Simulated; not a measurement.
# HF/3-21G run of CF4 (tetrafluoromethane)

Aim: the vertical singlet–triplet gap of CF4 (tetrafluoromethane) at HF/3-21G, from 2 runs. 

The calculation is run with an electronic-structure code.

30 further runs of the same task are left out: 2 that didn't finish, 28 set aside as unsound or not needed.

**Experimental background.**

Reference works give the enthalpy of formation of the gas from the elements as −933.03 kJ/mol under standard conditions [1] and as −933.2 kJ/mol [2]; a compiled value for 0 K is −927.9 kJ/mol [3]. The last is the closest to a calculated reaction energy, but it still contains zero-point motion. That of the molecule amounts to roughly 45 kJ/mol and is offset only in part by that of the elements.

The mean static polarisability, from the dielectric constant, is compiled as 4.270 × 10⁻⁴⁰ C² m² J⁻¹ [5]. A compiled polarisability volume of 38.38 × 10⁻²⁵ cm³ [6] is the same quantity in other units, and the two agree. A dielectric measurement also takes in the vibrational polarisation, which is large for the strongly polar C–F bonds, so a purely electronic polarisability at fixed nuclei lies lower.

The compiled proton affinity is 529.3 kJ/mol [4]. X-ray photoelectron spectroscopy of the free molecule gave a C 1s binding energy of 301.8 ± 0.2 eV, a compiled value from work of 1970 [7].

Two values are less secure. The compiled F 1s binding energy, 695.0 ± 0.2 eV by the same technique [7], is an old one and lies somewhat below later determinations. The first ionisation energy is compiled as 16.0 eV [8], but CF₄⁺ dissociates promptly to CF₃⁺ and F, so this figure is unsuitable for comparison with an adiabatic energy.

Sources

[1] a printed reference work, on standard thermodynamic data of inorganic and organic substances
[2] a printed reference work, on thermochemical and physical properties of inorganic compounds
[3] a printed reference work, on standard thermodynamic properties of substances
[4] a printed reference work, on gas-phase proton affinities of small molecules
[5] a printed reference work, on molecular polarisabilities and hyperpolarisabilities of small molecules
[6] a printed reference work, on physical properties of adsorbate gases and vapors
[7] a printed reference work, on core-level binding energies of small gas molecules
[8] a printed reference work, on ionization and energy loss in detector gases

This is context; the session makes no direct comparison.

## Step 1: The structure to begin with

CF4 has 5 atoms, charge 0, and is taken as a singlet. SMILES: `FC(F)(F)F`. The coordinates come from a PBE0-D4/def2-TZVP relaxation.

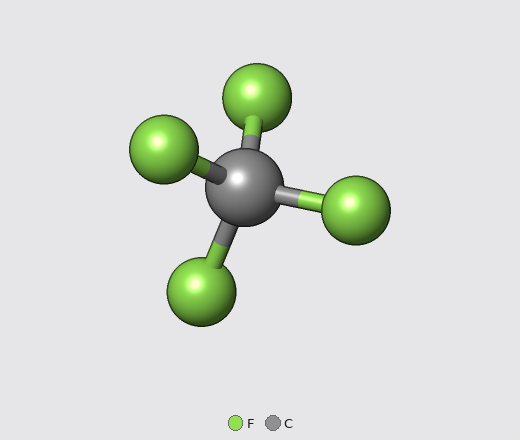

The structure, seen from a chosen angle (fluorine green, carbon grey).

## Step 2: The energy at HF/3-21G

File run.yaml:

```yaml
crystal:
  periodic: [false, false, false]
  atoms:
    - symbol: F
      position_ang: [-0.850100, 0.025300, 0.989500]
    - symbol: C
      position_ang: [0.010000, -0.014700, -0.008300]
    - symbol: F
      position_ang: [1.157500, -0.501300, 0.420100]
    - symbol: F
      position_ang: [-0.464000, -0.786000, -0.966200]
    - symbol: F
      position_ang: [0.196600, 1.203000, -0.476700]
basis:
  gaussian: {orbitals: 3-21G.json}
output: {orbitals: {seedname: orbitals}}
hamiltonian: {xc: hf}
accuracy: high
```

The basis set 3-21G is read from a file made from the Basis Set Exchange's data (not shown).

Command:

```
$ dft run run.yaml --threads 1 --pin off --max-ram 3480MiB --events-out events.jsonl --progress --plain --runs-dir runs
```

Standard output:

```text
Warning: RAYON_NUM_THREADS=1 ignored (pool sized by the plan → 1); use --threads N
Functional definition: HF
  name "HF"
  exchange = exact_x
  correlation = 0
940 factors; integrals over basis functions are off by at most 2.7e-9 eV
mean field evaluation 1: about -11786.1187 eV, gradient 4.3e1 eV
mean field evaluation 2: about -11786.4218 eV, gradient 4.4e1 eV
mean field evaluation 4: about -11790.5470 eV, gradient 2.4e0 eV
mean field evaluation 8: about -11790.5868 eV, gradient 9.9e-2 eV
mean field evaluation 16: about -11790.5868 eV, gradient 4.8e-8 eV
mean field -11790.58682861 eV, -433.2960740048 hartree, gradient 4.8e-8 eV, S^2 0.000000; 0 other end points of the search recorded, 0 dependent functions left out
reference -11790.58682861 eV, -433.2960740048 hartree; 21, 21 occupied and 24, 24 virtual orbitals, 940 factors
Total energy: -11790.58682861 eV, -433.2960740048 hartree
```

It took 0.34 s on 1 thread of Arm Neoverse V1, shared host; peak memory 0.094 GiB.

## Step 3: The triplet

File in.yaml:

```yaml
crystal:
  periodic: [false, false, false]
  atoms:
    - {symbol: F, position_ang: [-0.850100, 0.025300, 0.989500]}
    - {symbol: C, position_ang: [0.010000, -0.014700, -0.008300]}
    - {symbol: F, position_ang: [1.157500, -0.501300, 0.420100]}
    - {symbol: F, position_ang: [-0.464000, -0.786000, -0.966200]}
    - {symbol: F, position_ang: [0.196600, 1.203000, -0.476700]}
basis:
  gaussian:
    orbitals: 3-21G.json
magnetization:
  spin_polarized: true
  initial_magnetization: 2
hamiltonian:
  xc: hf
accuracy: high
output:
  orbitals: {seedname: orbitals}
```

The basis set 3-21G is read from a file made from the Basis Set Exchange's data (not shown).

Command:

```
$ dft run in.yaml --threads 1 --pin off --max-ram 3480MiB --events-out events.jsonl --progress --plain --runs-dir runs
```

Standard output (excerpt; [...] marks lines left out):

```text
Warning: RAYON_NUM_THREADS=1 ignored (pool sized by the plan → 1); use --threads N
Functional definition: HF
  name "HF"
[...]
940 factors; integrals over basis functions are off by at most 2.7e-9 eV
[...]
mean field -11776.34910838 eV, -432.7728474369 hartree, gradient 3.9e-8 eV, S^2 2.005888; 4 other end points of the search recorded, 0 dependent functions left out
reference -11776.34910838 eV, -432.7728474369 hartree; 22, 20 occupied and 23, 25 virtual orbitals, 940 factors
Total energy: -11776.34910838 eV, -432.7728474369 hartree
```

It took 8.1 s on 1 thread of Arm Neoverse V1, shared host; peak memory 0.15 GiB.

## Step 4: Outcome

At HF/3-21G:

```
                                        quantity          value
                           singlet: total energy  -433.29607 Eh
                            singlet: HOMO energy      -18.44 eV
                            singlet: LUMO energy       11.34 eV
                          singlet: HOMO–LUMO gap       29.78 eV
                           triplet: total energy  -432.77285 Eh
     triplet: HOMO energy (highest over α and β)       -3.40 eV
      triplet: LUMO energy (lowest over α and β)       -1.84 eV
                                   triplet: ⟨S²⟩          2.006
vertical energy of the triplet above the singlet      14.238 eV
```

At this shape the triplet lies 14.24 eV (328 kcal/mol) above the singlet.
